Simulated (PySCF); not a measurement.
# C2H2O2: excited-state relaxation, vibronic structure

Aim: compute the excited-state relaxation, vibronic structure of C2H2O2 (`O=CC=O`).

Programs: PySCF 2.14.0, with routines of our own; each step states its level. All values are computed. Atoms count from 0.

**What is known from experiment.**

The structural and thermochemical values given here for gaseous glyoxal are compiled in reference works.

Electron diffraction combined with ultraviolet spectroscopic data gives $r_g$ bond lengths of $1.526 \pm 0.003$ Å for C–C, $1.212 \pm 0.002$ Å for C=O and $1.132 \pm 0.008$ Å for C–H [1]. The accompanying angles are $121.2 \pm 0.2^\circ$ for C–C=O and $112.2 \pm 1.7^\circ$ for H–C–C [1].

Ultraviolet spectroscopy gives a C–H length $r_0$ of $1.109 \pm 0.008$ Å in the ground state $X\,^1A_g$ and $1.115 \pm 0.01$ Å in the excited state $A\,^1A_u$ [1]. The two states thus agree within their uncertainties. The ground-state $r_0$ is 0.023 Å shorter than $r_g$, and the different definitions probably account for much of this: $r_g$ is a thermal average of the internuclear distance, whereas $r_0$ is an effective length derived from ground-state rotational constants. Anharmonic stretching makes the C–H $r_g$ longer than the equilibrium distance by roughly 0.02 Å.

The standard enthalpy of formation of the gas from the elements is $-212$ kJ/mol [2]. A comparison with electronic energies requires thermal terms and the zero-point energy, which is roughly 90 kJ/mol for the molecule and is partly offset by that of the elements.

Sources

[1] a printed reference work, on structures of free polyatomic molecules
[2] a printed reference work, on standard thermodynamic properties of inorganic and organic substances

This is context; the session makes no direct comparison.

## Step 1: The starting structure

6 atoms, charge 0, multiplicity 1; geometry from: GFN2-xTB.

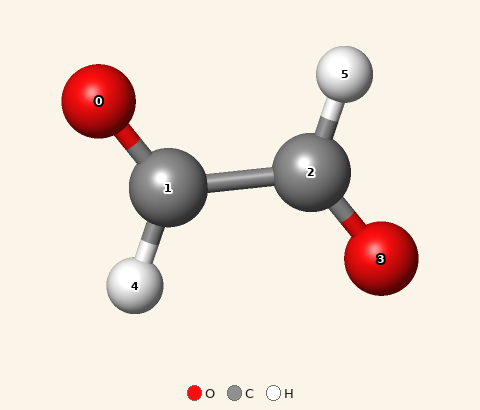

The starting geometry (oxygen red, carbon grey, hydrogen white).

## Step 2: Geometry optimisation at B3LYP/6-31+G*

What the job is given:

```
{"job": {"xc": "B3LYP", "basis": "6-31+G*", "grid": 1, "kind": "geom"}, "charge": 0, "multiplicity": 1}
O      1.393302    -0.316295     0.975180
C      0.756804    -0.056765    -0.004770
C     -0.755939     0.057514    -0.003287
O     -1.394365     0.319336    -0.981331
H      1.215026     0.121649    -0.993541
H     -1.211706    -0.123449     0.986175
```

Launch:

```bash
> OMP_NUM_THREADS=1 python excited_run.py task.json out
```

This one command runs all jobs of the session in turn.

The program printed:

```text
step   0  E = -227.82808640  max force = 0.026025
step   1  E = -227.82913463  max force = 0.004200
step   2  E = -227.82892077  max force = 0.006170
step   3  E = -227.82912312  max force = 0.002200
step   4  E = -227.82915894  max force = 0.000638
step   5  E = -227.82916200  max force = 0.000207
optimisation converged
```

Wall time 6.8 s (1 thread of Arm Neoverse V1, shared host); peak memory 0.38 GiB.

The steps of the relaxation: (the energy doesn't fall at every step)

```
step  energy from step 0 (eV)  largest force component (eV/Å)
   0                   0.0000                          1.3383
   1                  -0.0285                          0.2160
   2                  -0.0227                          0.3173
   3                  -0.0282                          0.1131
   4                  -0.0292                          0.0328
   5                  -0.0293                          0.0106
```

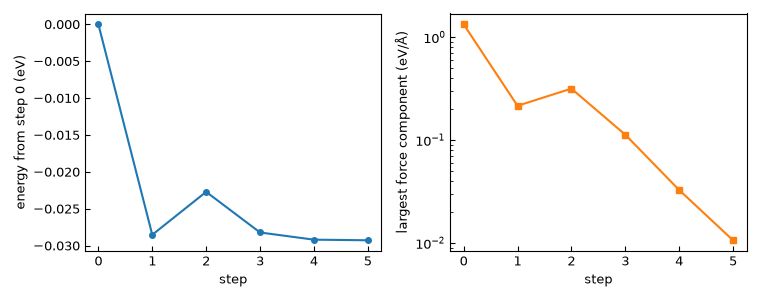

Energy and largest force along the relaxation.

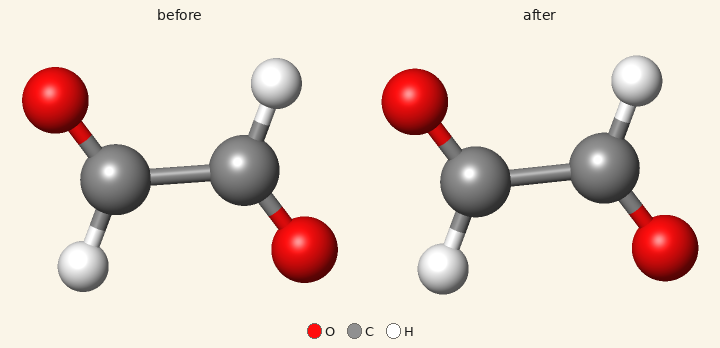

Before and after, at one scale.

Close pairs (by a distance rule), those that changed most:

```
 bond  before (Å)  after (Å)  change (Å)
C2–O3       1.197      1.211      +0.014
O0–C1       1.197      1.211      +0.014
C1–C2       1.517      1.526      +0.009
C1–H4       1.104      1.108      +0.004
C2–H5       1.104      1.108      +0.004
```

The final coordinates are the input of the step that follows.

```
                         at the end point                 value
  point group (found at 0.08 Å tolerance)                   C2h
rotational constants (GHz, main isotopes)  55.520, 4.753, 4.379
                        dipole moment (D)                  0.00
```

## Step 3: Excited-state relaxation: TDDFT B3LYP/6-31+G*

What the job is given:

```
{"job": {"kind": "xopt", "state": "S1", "method": "TDDFT", "freq": true, "xc": "B3LYP", "basis": "6-31+G*", "grid": 1}, "charge": 0, "multiplicity": 1}
O      1.464587    -0.278572     1.049619
C      0.819219    -0.039590     0.052808
C     -0.704740     0.029161     0.090887
O     -1.350344     0.268797    -0.905608
H      1.278735     0.144399    -0.938353
H     -1.164141    -0.155540     1.081972
```

With the program's defaults for keys left out, this is: TDDFT B3LYP/6-31+G* excited-state geometry optimisation, gas phase.

The program printed:

```text
final grid: 25664 points
cycle   1  E = -227.6217248375  dE =  6.715e-01  |g| = 1.001e+00  |ddm| = 2.506e+00
cycle   2  E = -226.6390889651  dE =  9.826e-01  |g| = 2.442e+00  |ddm| = 2.864e+00
cycle   3  E = -227.8279460805  dE = -1.189e+00  |g| = 7.394e-02  |ddm| = 2.106e+00
cycle   4  E = -227.8286892504  dE = -7.432e-04  |g| = 4.292e-02  |ddm| = 1.154e-01
cycle   5  E = -227.8291504370  dE = -4.612e-04  |g| = 7.734e-03  |ddm| = 4.530e-02
cycle   6  E = -227.8291614029  dE = -1.097e-05  |g| = 1.750e-03  |ddm| = 5.802e-03
cycle   7  E = -227.8291620007  dE = -5.978e-07  |g| = 9.302e-05  |ddm| = 1.919e-03
cycle   8  E = -227.8291620008  dE = -6.776e-11  |g| = 9.360e-05  |ddm| = 1.477e-04
cycle   9  E = -227.8291620025  dE = -1.706e-09  |g| = 1.405e-05  |ddm| = 8.275e-05
cycle  10  E = -227.8291620025  dE = -3.871e-11  |g| = 1.651e-06  |ddm| = 1.431e-05
converged SCF energy = -227.8291620025

vertical S1 at the ground-state geometry: 2.5719 eV
step    E(state)/Eh    max force   excitation/eV  root
  0    -227.73378542   0.040856     2.5818      1
  1    -227.73048055   0.019735     2.2852      1
  2    -227.73344137   0.018566     2.2432      1
  3    -227.73713641   0.010610     2.3827      1
  4    -227.73772401   0.007689     2.3948      1
  5    -227.73789890   0.002213     2.3482      1
  6    -227.73797443   0.001626     2.3705      1
  7    -227.73799695   0.000519     2.3709      1
  8    -227.73799970   0.000187     2.3675      1
optimisation converged
vertical emission 2.3675 eV, adiabatic 2.4807 eV, Stokes shift 0.2044 eV, reorganisation 0.0913 (excited) and 0.1131 eV (ground)
zero-point change -0.0625 eV, 0-0 energy 2.4181 eV
frequencies of the excited state (cm-1): 258 380 519 779 781 1001 1210 1260 1528 1581 3016 3017
```

It took 2.2 min on 1 thread of Arm Neoverse V1, shared host; peak memory 0.39 GiB.

From this job:

```
                 quantity    value
  vertical absorption, S1  2.57 eV
     adiabatic energy, S1  2.48 eV
    vertical emission, S1  2.37 eV
         Stokes shift, S1  0.20 eV
geometry moved (RMSD), S1  0.031 Å
```

Bonds of the start that changed most:

```
 bond  start (Å)  end (Å)
C1–C2      1.526    1.479
O0–C1      1.211    1.239
C2–O3      1.211    1.239
C1–H4      1.108    1.101
C2–H5      1.108    1.101
```

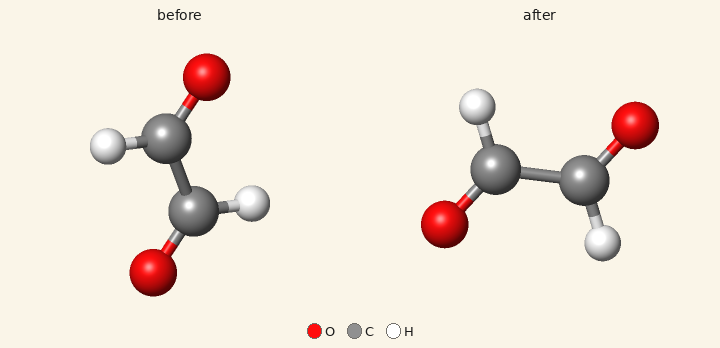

Before and after.

## Step 4: Excited-state relaxation: UKS B3LYP/6-31+G*

What the job is given:

```
{"job": {"kind": "xopt", "state": "T1", "method": "UKS", "freq": true, "xc": "B3LYP", "basis": "6-31+G*", "grid": 1}, "charge": 0, "multiplicity": 1}
O      1.464587    -0.278572     1.049619
C      0.819219    -0.039590     0.052808
C     -0.704740     0.029161     0.090887
O     -1.350344     0.268797    -0.905608
H      1.278735     0.144399    -0.938353
H     -1.164141    -0.155540     1.081972
```

Method: UKS B3LYP/6-31+G* excited-state geometry optimisation, gas phase.

The program printed:

```text
final grid: 25664 points
cycle   1  E = -227.6217248375  dE =  6.715e-01  |g| = 1.001e+00  |ddm| = 2.506e+00
cycle   2  E = -226.6390889651  dE =  9.826e-01  |g| = 2.442e+00  |ddm| = 2.864e+00
cycle   3  E = -227.8279460805  dE = -1.189e+00  |g| = 7.394e-02  |ddm| = 2.106e+00
cycle   4  E = -227.8286892504  dE = -7.432e-04  |g| = 4.292e-02  |ddm| = 1.154e-01
cycle   5  E = -227.8291504370  dE = -4.612e-04  |g| = 7.734e-03  |ddm| = 4.530e-02
cycle   6  E = -227.8291614029  dE = -1.097e-05  |g| = 1.750e-03  |ddm| = 5.802e-03
cycle   7  E = -227.8291620007  dE = -5.978e-07  |g| = 9.302e-05  |ddm| = 1.919e-03
cycle   8  E = -227.8291620008  dE = -6.776e-11  |g| = 9.360e-05  |ddm| = 1.477e-04
cycle   9  E = -227.8291620025  dE = -1.706e-09  |g| = 1.405e-05  |ddm| = 8.275e-05
cycle  10  E = -227.8291620025  dE = -3.871e-11  |g| = 1.651e-06  |ddm| = 1.431e-05
converged SCF energy = -227.8291620025

vertical T1 at the ground-state geometry: 2.0731 eV
step    E(state)/Eh    max force   <S^2>
  0    -227.75240337   0.039490    2.0106
  1    -227.75090288   0.021966    2.0120
  2    -227.75333878   0.016636    2.0121
  3    -227.75528655   0.011670    2.0120
  4    -227.75601447   0.006266    2.0119
  5    -227.75614098   0.002580    2.0120
  6    -227.75621726   0.001515    2.0120
  7    -227.75624234   0.000631    2.0120
  8    -227.75624892   0.000244    2.0120
optimisation converged
vertical emission 1.8782 eV, adiabatic 1.9841 eV, Stokes shift 0.1949 eV, reorganisation 0.0890 (excited) and 0.1058 eV (ground)
zero-point change -0.0574 eV, 0-0 energy 1.9266 eV
frequencies of the excited state (cm-1): 255 401 515 753 788 1015 1255 1268 1445 1557 3079 3081
```

Run time: 80 s. Hardware: 1 thread of Arm Neoverse V1, shared host; peak memory 0.39 GiB.

In short:

```
                                     quantity    value
vertical gap at the ground-state geometry, T1  2.07 eV
                         adiabatic energy, T1  1.98 eV
     vertical gap at the relaxed geometry, T1  1.88 eV
               difference of the two gaps, T1  0.19 eV
                    geometry moved (RMSD), T1  0.028 Å
```

Bonds of the start that changed most:

```
 bond  start (Å)  end (Å)
C1–C2      1.526    1.476
C2–O3      1.211    1.242
O0–C1      1.211    1.241
C1–H4      1.108    1.097
C2–H5      1.108    1.097
```

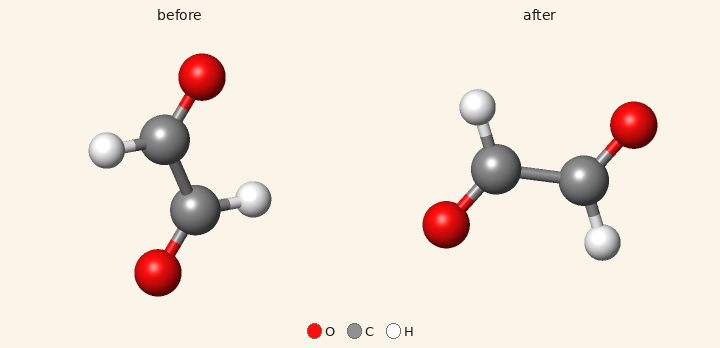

Before and after.

## Step 5: Excited-state relaxation: TDA B3LYP/6-31+G*

What the job is given:

```
{"job": {"kind": "xopt", "state": "T1", "method": "TDA", "xc": "B3LYP", "basis": "6-31+G*", "grid": 1}, "charge": 0, "multiplicity": 1}
O      1.464587    -0.278572     1.049619
C      0.819219    -0.039590     0.052808
C     -0.704740     0.029161     0.090887
O     -1.350344     0.268797    -0.905608
H      1.278735     0.144399    -0.938353
H     -1.164141    -0.155540     1.081972
```

Method: TDA B3LYP/6-31+G* excited-state geometry optimisation, gas phase.

The program printed:

```text
final grid: 25664 points
cycle   1  E = -227.6217248375  dE =  6.715e-01  |g| = 1.001e+00  |ddm| = 2.506e+00
cycle   2  E = -226.6390889651  dE =  9.826e-01  |g| = 2.442e+00  |ddm| = 2.864e+00
cycle   3  E = -227.8279460805  dE = -1.189e+00  |g| = 7.394e-02  |ddm| = 2.106e+00
cycle   4  E = -227.8286892504  dE = -7.432e-04  |g| = 4.292e-02  |ddm| = 1.154e-01
cycle   5  E = -227.8291504370  dE = -4.612e-04  |g| = 7.734e-03  |ddm| = 4.530e-02
cycle   6  E = -227.8291614029  dE = -1.097e-05  |g| = 1.750e-03  |ddm| = 5.802e-03
cycle   7  E = -227.8291620007  dE = -5.978e-07  |g| = 9.302e-05  |ddm| = 1.919e-03
cycle   8  E = -227.8291620008  dE = -6.776e-11  |g| = 9.360e-05  |ddm| = 1.477e-04
cycle   9  E = -227.8291620025  dE = -1.706e-09  |g| = 1.405e-05  |ddm| = 8.275e-05
cycle  10  E = -227.8291620025  dE = -3.871e-11  |g| = 1.651e-06  |ddm| = 1.431e-05
converged SCF energy = -227.8291620025

vertical T1 at the ground-state geometry: 2.0088 eV
step    E(state)/Eh    max force   excitation/eV  root
  0    -227.75471545   0.041833     2.0123      1
  1    -227.75253384   0.023978     1.6885      1
  2    -227.75509577   0.018737     1.6897      1
  3    -227.75783970   0.011239     1.8186      1
  4    -227.75853802   0.006564     1.8173      1
  5    -227.75867864   0.002655     1.7852      1
  6    -227.75875360   0.001722     1.8101      1
  7    -227.75877990   0.000586     1.8057      1
  8    -227.75878625   0.000283     1.8032      1
optimisation converged
vertical emission 1.8032 eV, adiabatic 1.9150 eV, Stokes shift 0.2056 eV, reorganisation 0.0938 (excited) and 0.1118 eV (ground)
```

Wall time 21 s (1 thread of Arm Neoverse V1, shared host); peak memory 0.39 GiB.

In short:

```
                                     quantity    value
vertical gap at the ground-state geometry, T1  2.01 eV
                         adiabatic energy, T1  1.92 eV
     vertical gap at the relaxed geometry, T1  1.80 eV
               difference of the two gaps, T1  0.21 eV
                    geometry moved (RMSD), T1  0.028 Å
```

Bonds of the start that changed most:

```
 bond  start (Å)  end (Å)
C1–C2      1.526    1.474
O0–C1      1.211    1.242
C2–O3      1.211    1.242
C1–H4      1.108    1.097
C2–H5      1.108    1.097
```

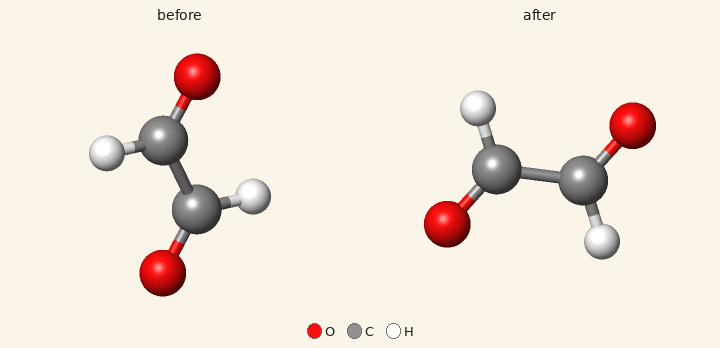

Before and after.

## Step 6: Vibronic structure: TDDFT B3LYP/6-31+G*

What the job is given:

```
{"job": {"kind": "vib", "tda": false, "freq": true, "xc": "B3LYP", "basis": "6-31+G*", "grid": 1}, "charge": 0, "multiplicity": 1}
O      1.464587    -0.278572     1.049619
C      0.819219    -0.039590     0.052808
C     -0.704740     0.029161     0.090887
O     -1.350344     0.268797    -0.905608
H      1.278735     0.144399    -0.938353
H     -1.164141    -0.155540     1.081972
```

With the program's defaults for keys left out, this is: TDDFT B3LYP/6-31+G* vertical-gradient vibronic structure (displaced harmonic oscillators, Condon), gas phase.

The program printed:

```text
final grid: 25664 points
cycle   1  E = -227.6217248375  dE =  6.715e-01  |g| = 1.001e+00  |ddm| = 2.506e+00
cycle   2  E = -226.6390889651  dE =  9.826e-01  |g| = 2.442e+00  |ddm| = 2.864e+00
cycle   3  E = -227.8279460805  dE = -1.189e+00  |g| = 7.394e-02  |ddm| = 2.106e+00
cycle   4  E = -227.8286892504  dE = -7.432e-04  |g| = 4.292e-02  |ddm| = 1.154e-01
cycle   5  E = -227.8291504370  dE = -4.612e-04  |g| = 7.734e-03  |ddm| = 4.530e-02
cycle   6  E = -227.8291614029  dE = -1.097e-05  |g| = 1.750e-03  |ddm| = 5.802e-03
cycle   7  E = -227.8291620007  dE = -5.978e-07  |g| = 9.302e-05  |ddm| = 1.919e-03
cycle   8  E = -227.8291620008  dE = -6.776e-11  |g| = 9.360e-05  |ddm| = 1.477e-04
cycle   9  E = -227.8291620025  dE = -1.706e-09  |g| = 1.405e-05  |ddm| = 8.275e-05
cycle  10  E = -227.8291620025  dE = -3.871e-11  |g| = 1.651e-06  |ddm| = 1.431e-05
converged SCF energy = -227.8291620025

Singlet excitations (eV, f): 2.572 (0.0001)  4.091 (0.0000)  6.070 (0.0000)  7.166 (0.0000)  7.295 (0.1064)  7.647 (0.2846)

State S1  2.5719 eV  f = 0.00013  H->L 0.99
  relaxed dipole 0.001 D, largest gradient of the excitation energy 0.0325 Eh/bohr
  mode    cm-1        S   lambda/meV  Raman
   10   1809.2    0.1606      36.0   1.000
    6   1073.6    0.2319      30.9   0.509
    3    555.1    0.0488       3.4   0.029
    8   1385.3    0.0158       2.7   0.058
  reorganisation energy 0.0749 eV, total S 0.463, 0-0 2.4971 eV
  absorption maximum 2.497 eV, width 0.038 eV

State S5  7.2947 eV  f = 0.10640  H->L+3 0.98
  relaxed dipole 0.003 D, largest gradient of the excitation energy 0.0522 Eh/bohr
  mode    cm-1        S   lambda/meV  Raman
    6   1073.6    1.0689     142.3   1.000
   10   1809.2    0.1980      44.4   0.526
   12   2990.4    0.0337      12.5   0.245
    8   1385.3    0.0468       8.0   0.073
    5   1069.1    0.0095       1.3   0.009
  reorganisation energy 0.2085 eV, total S 1.357, 0-0 7.0862 eV
  absorption maximum 7.220 eV, width 0.292 eV

State S6  7.6465 eV  f = 0.28464  H-2->L 0.90
  relaxed dipole 0.001 D, largest gradient of the excitation energy 0.1057 Eh/bohr
  mode    cm-1        S   lambda/meV  Raman
   10   1809.2    2.4379     546.8   1.000
    6   1073.6    0.5552      73.9   0.080
    8   1385.3    0.1188      20.4   0.029
    3    555.1    0.0363       2.5   0.001
  reorganisation energy 0.6437 eV, total S 3.148, 0-0 7.0028 eV
  absorption maximum 7.451 eV, width 0.696 eV

State T1  2.0088 eV  f = 0.00000  H->L 0.98
  relaxed dipole 0.001 D, largest gradient of the excitation energy 0.0337 Eh/bohr
  mode    cm-1        S   lambda/meV  Raman
   10   1809.2    0.2005      45.0   1.000
    6   1073.6    0.2108      28.1   0.370
   12   2990.4    0.0105       3.9   0.143
    8   1385.3    0.0153       2.6   0.045
    3    555.1    0.0060       0.4   0.003
  reorganisation energy 0.0802 eV, total S 0.445, 0-0 1.9286 eV
  absorption maximum 1.929 eV, width 0.038 eV
```

Wall time 4.6 s (1 thread of Arm Neoverse V1, shared host); peak memory 0.4 GiB.

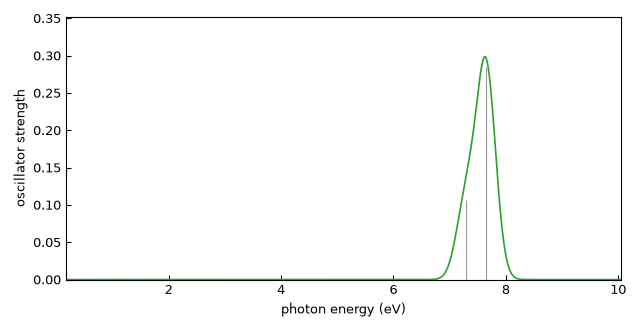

Absorption lines of the singlets. Lines are broadened to a width of 0.40 eV (Gaussian).

## Step 7: Summary of results

| quantity | value |
| --- | --- |
| point group | C2h |
| rotational constants (main isotopes) | 55.52, 4.75, 4.38 GHz |
| vertical absorption, S1 (step 3, TDDFT B3LYP/6-31+G*) | 2.57 eV |
| adiabatic energy, S1 (step 3, TDDFT B3LYP/6-31+G*) | 2.48 eV |
| vertical emission, S1 (step 3, TDDFT B3LYP/6-31+G*) | 2.37 eV |
| Stokes shift, S1 (step 3, TDDFT B3LYP/6-31+G*) | 0.20 eV |
| vertical gap at the ground-state geometry, T1 (step 4, UKS B3LYP/6-31+G*) | 2.07 eV |
| adiabatic energy, T1 (step 4, UKS B3LYP/6-31+G*) | 1.98 eV |
| vertical gap at the relaxed geometry, T1 (step 4, UKS B3LYP/6-31+G*) | 1.88 eV |
| difference of the two gaps, T1 (step 4, UKS B3LYP/6-31+G*) | 0.19 eV |
| vertical gap at the ground-state geometry, T1 (step 5, TDA B3LYP/6-31+G*) | 2.01 eV |
| adiabatic energy, T1 (step 5, TDA B3LYP/6-31+G*) | 1.92 eV |
| vertical gap at the relaxed geometry, T1 (step 5, TDA B3LYP/6-31+G*) | 1.80 eV |
| difference of the two gaps, T1 (step 5, TDA B3LYP/6-31+G*) | 0.21 eV |
| S1: vertical, reorganisation, 0-0, total S (step 6, TDDFT B3LYP/6-31+G*, modes from B3LYP/6-31+G*) | 2.57, 0.07, 2.50 eV; 0.5 |
| S5: vertical, reorganisation, 0-0, total S (step 6, TDDFT B3LYP/6-31+G*, modes from B3LYP/6-31+G*) | 7.29, 0.21, 7.09 eV; 1.4 |
| S6: vertical, reorganisation, 0-0, total S (step 6, TDDFT B3LYP/6-31+G*, modes from B3LYP/6-31+G*) | 7.65, 0.64, 7.00 eV; 3.1 |

Over 5 steps the energy fell by 0.029 eV; of the close pairs, C2–O3 changed most, 1.197 to 1.211 Å. In step 3 (excited-state relaxation), among the bonds C1–C2 changes most, from 1.526 to 1.479 Å. In step 4 (excited-state relaxation), among the bonds C1–C2 changes most, from 1.526 to 1.476 Å. Where no frequencies were run, the relaxed excited state may be a saddle. In step 5 (excited-state relaxation), among the bonds C1–C2 changes most, from 1.526 to 1.474 Å. The vibronic model keeps the ground-state modes and shifts them along the gradient alone, so it can miss much of the relaxation that a full optimisation finds. ΔSCF (UKS) and response values aren't on one footing and may follow different states, so their differences aren't method errors alone, and singlets and triplets from the two don't rank.
